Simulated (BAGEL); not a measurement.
# S2O (Disulfur monoxide): HF/6-311+G(d,p) (density fitting with tzvpp-jkfit)

What is the energy difference between two shapes of S2O (Disulfur monoxide) at HF/6-311+G** (density fitting with tzvpp-jkfit)? 

The calculation is run with BAGEL 1.2.2.

2 further runs of the same task are left out: 2 set aside as unsound or not needed.

**Experimental background.**

The species is the bent gas-phase molecule with the atom order S–S–O; all the values are compiled ones from reference works. Its geometry comes from infrared and microwave spectroscopy and is given under several definitions of structure, which treat zero-point vibration differently and so need not coincide. The S–O distance is 1.45621 ± 0.00013 Å as the equilibrium value r_e, 1.4554 ± 0.0003 Å in the mass-dependent structure r_m^ρ, 1.4586 ± 0.0019 Å in the substitution structure r_s and 1.457 ± 0.015 Å in the effective structure r_0 [4]. These span about 0.003 Å, and the gap of 0.0008 Å between r_e and r_m^ρ exceeds their combined uncertainties. For comparison with a computed energy minimum, r_e is the appropriate S–O distance, since the other three are not defined at the minimum. The S–S distance is 1.8840 ± 0.0002 Å (r_m^ρ), 1.8852 ± 0.0022 Å (r_s) and 1.887 ± 0.012 Å (r_0) [4], three values that agree within their uncertainties. Of these, r_m^ρ is designed to approximate the equilibrium distance most closely, but the S–O results show that it can depart from r_e by more than its quoted error. The S–S–O angle depends little on the definition: it is 117.876 ± 0.004° at equilibrium, 117.89 ± 0.01° for r_m^ρ, 117.91 ± 0.17° for r_s and 118.01 ± 0.43° for r_0 [4], while another compilation gives an r_0 angle of 118° [3].

The rotational constants from rotational spectroscopy, in the A-reduction, are A = 41915.44 MHz, B = 5059.1 MHz and C = 4507.16 MHz [6]. A second compilation lists A₀ = 1.398 cm⁻¹, B₀ = 0.169 cm⁻¹ and C₀ = 0.150 cm⁻¹ for the ground vibrational level [3], and the two sets agree after conversion of units, to the digits given. With B and C close together and A much larger, the molecule is a near-prolate asymmetric top. The total electric dipole moment is 1.47 D [5]. The first ionisation energy of the SSO isomer is 10.584 ± 0.005 eV [2]. The enthalpy of formation of the ideal gas from the elements at 0 K is −12.75 ± 0.25 kcal/mol [1]. This enthalpy includes the molecule's zero-point energy, roughly 3 kcal/mol, which has to be added to a static electronic energy, with the corresponding terms for the elements, before the two are compared.

Sources

[1] a printed reference work, on enthalpies of formation of small gas molecules
[2] a printed reference work, on ionisation energies of gas-phase atoms and small molecules
[3] a printed reference work, on rotational constants and geometry of small molecules
[4] a printed reference work, on Structures of small inorganic molecules from spectroscopy
[5] a printed reference work, on electric dipole moments of small molecules
[6] a printed reference work, on rotational and centrifugal distortion constants of asymmetric rotors

The runs below aren't set against these values.

**1. Starting point**

The species is S2O (3 atoms), meant as a singlet with charge 0. SMILES: `O=S=S`. The coordinates come from a GFN2-xTB relaxation.

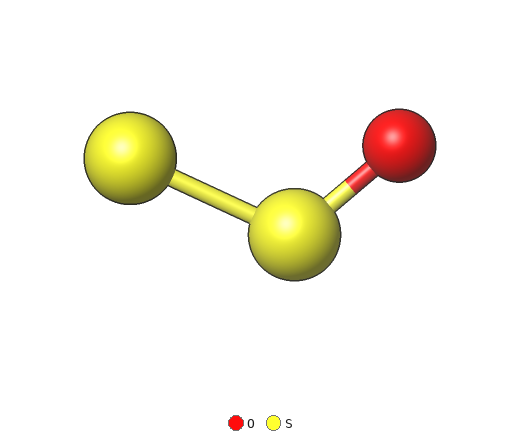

Viewed from a chosen angle; oxygen red, sulfur yellow.

**2. A single-point energy at HF/6-311+G(d,p) (density fitting with tzvpp-jkfit)**

Input file job.json:

```json
{ "bagel" : [

{
  "title" : "molecule",
  "basis" : "6-311+gss.json",
  "df_basis" : "tzvpp-jkfit",
  "geometry" : [
    { "atom" : "O", "xyz" : [     0.81517116,     2.25920538,     0.91296449 ] },
    { "atom" : "S", "xyz" : [     1.05724507,    -0.39771176,     0.30103337 ] },
    { "atom" : "S", "xyz" : [    -1.87239734,    -1.86149362,    -1.21399786 ] }
  ]
},

{
  "title" : "hf"
},

{
  "title" : "print",
  "file" : "orbitals.molden",
  "orbitals" : "true"
}

]}
```

The basis set 6-311+G** is read from a file made from the Basis Set Exchange's data (not shown).

The run is started by

```console
$ BAGEL_NUM_THREADS=1 BAGEL job.json > job.out
```

The log of the run:

```text
* using 1 threads per process

  ===============================================================
  ===============================================================

  *** Geometry ***

  { "atom" : "O", "xyz" : [      0.815171,      2.259205,      0.912964 ] },
  { "atom" : "S", "xyz" : [      1.057245,     -0.397712,      0.301033 ] },
  { "atom" : "S", "xyz" : [     -1.872397,     -1.861494,     -1.213998 ] },

  Number of auxiliary basis functions:      333

  Since a DF basis is specified, we compute 2- and 3-index integrals:
    o Being stored without compression. Storage requirement is 0.018 GB

  Number of basis functions:       82
  Number of electrons      :       40

    * METHOD: MOLECULE                             0.10

  *** RHF ***

  === Nuclear Repulsion ===
   141.5896579421

      * DIIS with orbital gradients will be used.

  === RHF iteration (6-311+gss.json) ===
      0       -869.61546489          0.02959689           0.03
      1       -869.51728767          0.03711899           0.03
      2       -869.86767435          0.00259588           0.03
      3       -869.87086665          0.00164255           0.03
      4       -869.87222959          0.00037376           0.03
      5       -869.87239368          0.00015188           0.03
      6       -869.87243468          0.00007139           0.03
      7       -869.87244591          0.00003870           0.03
      8       -869.87244808          0.00002169           0.03
      9       -869.87244901          0.00001299           0.03
     10       -869.87244931          0.00000282           0.03
     11       -869.87244932          0.00000133           0.03
     12       -869.87244932          0.00000053           0.04
     13       -869.87244932          0.00000028           0.03
     14       -869.87244932          0.00000012           0.03
     15       -869.87244932          0.00000006           0.03
     16       -869.87244932          0.00000004           0.03
     17       -869.87244932          0.00000001           0.03
     18       -869.87244932          0.00000001           0.03
    * SCF iteration converged.

    * Permanent dipole moment:
           (   -0.450136,     0.722735,     0.018678) a.u.

    * METHOD: HF                                   0.70

    * METHOD: PRINT                                0.01

  ===============================================================
```

Wall time 1 s (1 thread of Intel Xeon Platinum 8488C (Sapphire Rapids), shared host).

**3. The distorted shape at the same level**

Input file calc.json:

```json
{ "bagel": [

{
  "title": "molecule",
  "basis": "6-311+gss.json",
  "df_basis": "tzvpp-jkfit",
  "geometry": [
    { "atom": "O", "xyz": [  0.72834958,  2.21510106,  0.96282302 ] },
    { "atom": "S", "xyz": [  1.10006438, -0.44747014,  0.29180773 ] },
    { "atom": "S", "xyz": [ -1.94630075, -1.87189467, -1.16618212 ] }
  ]
},
{
  "title": "hf"
},
{
  "title": "print",
  "file": "orbitals.molden",
  "orbitals": true
}

]}
```

The basis set 6-311+G** is read from a file made from the Basis Set Exchange's data (not shown).

The run is started by

```console
$ BAGEL_NUM_THREADS=1 BAGEL calc.json > calc.out
```

The log of the run:

```text
* using 1 threads per process

  ===============================================================
  ===============================================================

  *** Geometry ***

  { "atom" : "O", "xyz" : [      0.728350,      2.215101,      0.962823 ] },
  { "atom" : "S", "xyz" : [      1.100064,     -0.447470,      0.291808 ] },
  { "atom" : "S", "xyz" : [     -1.946301,     -1.871895,     -1.166182 ] },

  Number of auxiliary basis functions:      333

  Since a DF basis is specified, we compute 2- and 3-index integrals:
    o Being stored without compression. Storage requirement is 0.018 GB

  Number of basis functions:       82
  Number of electrons      :       40

    * METHOD: MOLECULE                             0.10

  *** RHF ***

  === Nuclear Repulsion ===
   140.0604663509

      * DIIS with orbital gradients will be used.

  === RHF iteration (6-311+gss.json) ===
      0       -869.60320301          0.02998505           0.04
      1       -869.47776707          0.03879685           0.04
      2       -869.86223079          0.00284689           0.03
      3       -869.86583556          0.00184200           0.03
      4       -869.86753798          0.00040410           0.03
      5       -869.86773580          0.00016446           0.03
      6       -869.86778603          0.00008126           0.04
      7       -869.86780124          0.00004672           0.03
      8       -869.86780477          0.00002626           0.03
      9       -869.86780627          0.00001565           0.03
     10       -869.86780672          0.00000399           0.03
     11       -869.86780674          0.00000161           0.03
     12       -869.86780674          0.00000095           0.03
     13       -869.86780674          0.00000040           0.03
     14       -869.86780674          0.00000022           0.03
     15       -869.86780674          0.00000010           0.03
     16       -869.86780674          0.00000007           0.03
     17       -869.86780674          0.00000003           0.03
     18       -869.86780674          0.00000001           0.03
    * SCF iteration converged.

    * Permanent dipole moment:
           (   -0.550359,     0.740285,     0.035183) a.u.

    * METHOD: HF                                   0.73

    * METHOD: PRINT                                0.01

  ===============================================================
```

Wall time 1.1 s (1 thread of Intel Xeon Platinum 8488C (Sapphire Rapids), shared host).

**4. What came out**

Level: HF/6-311+G** (density fitting with tzvpp-jkfit).

| quantity | value |
| --- | --- |
| first shape: total energy | -869.87245 Eh |
| first shape: dipole moment | 2.16 D |
| first shape: HOMO energy | -11.08 eV |
| first shape: LUMO energy | -1.18 eV |
| first shape: HOMO–LUMO gap | 9.90 eV |
| distorted shape: total energy | -869.86781 Eh |
| distorted shape: dipole moment | 2.35 D |
| distorted shape: HOMO energy | -11.04 eV |
| distorted shape: LUMO energy | -1.38 eV |
| distorted shape: HOMO–LUMO gap | 9.66 eV |
| energy change with the atoms displaced | 0.126 eV |

**Reading.** With the atoms displaced the energy rises by 0.13 eV (12.2 kJ/mol). The first shape isn't relaxed at this level, so the change isn't measured from a minimum.
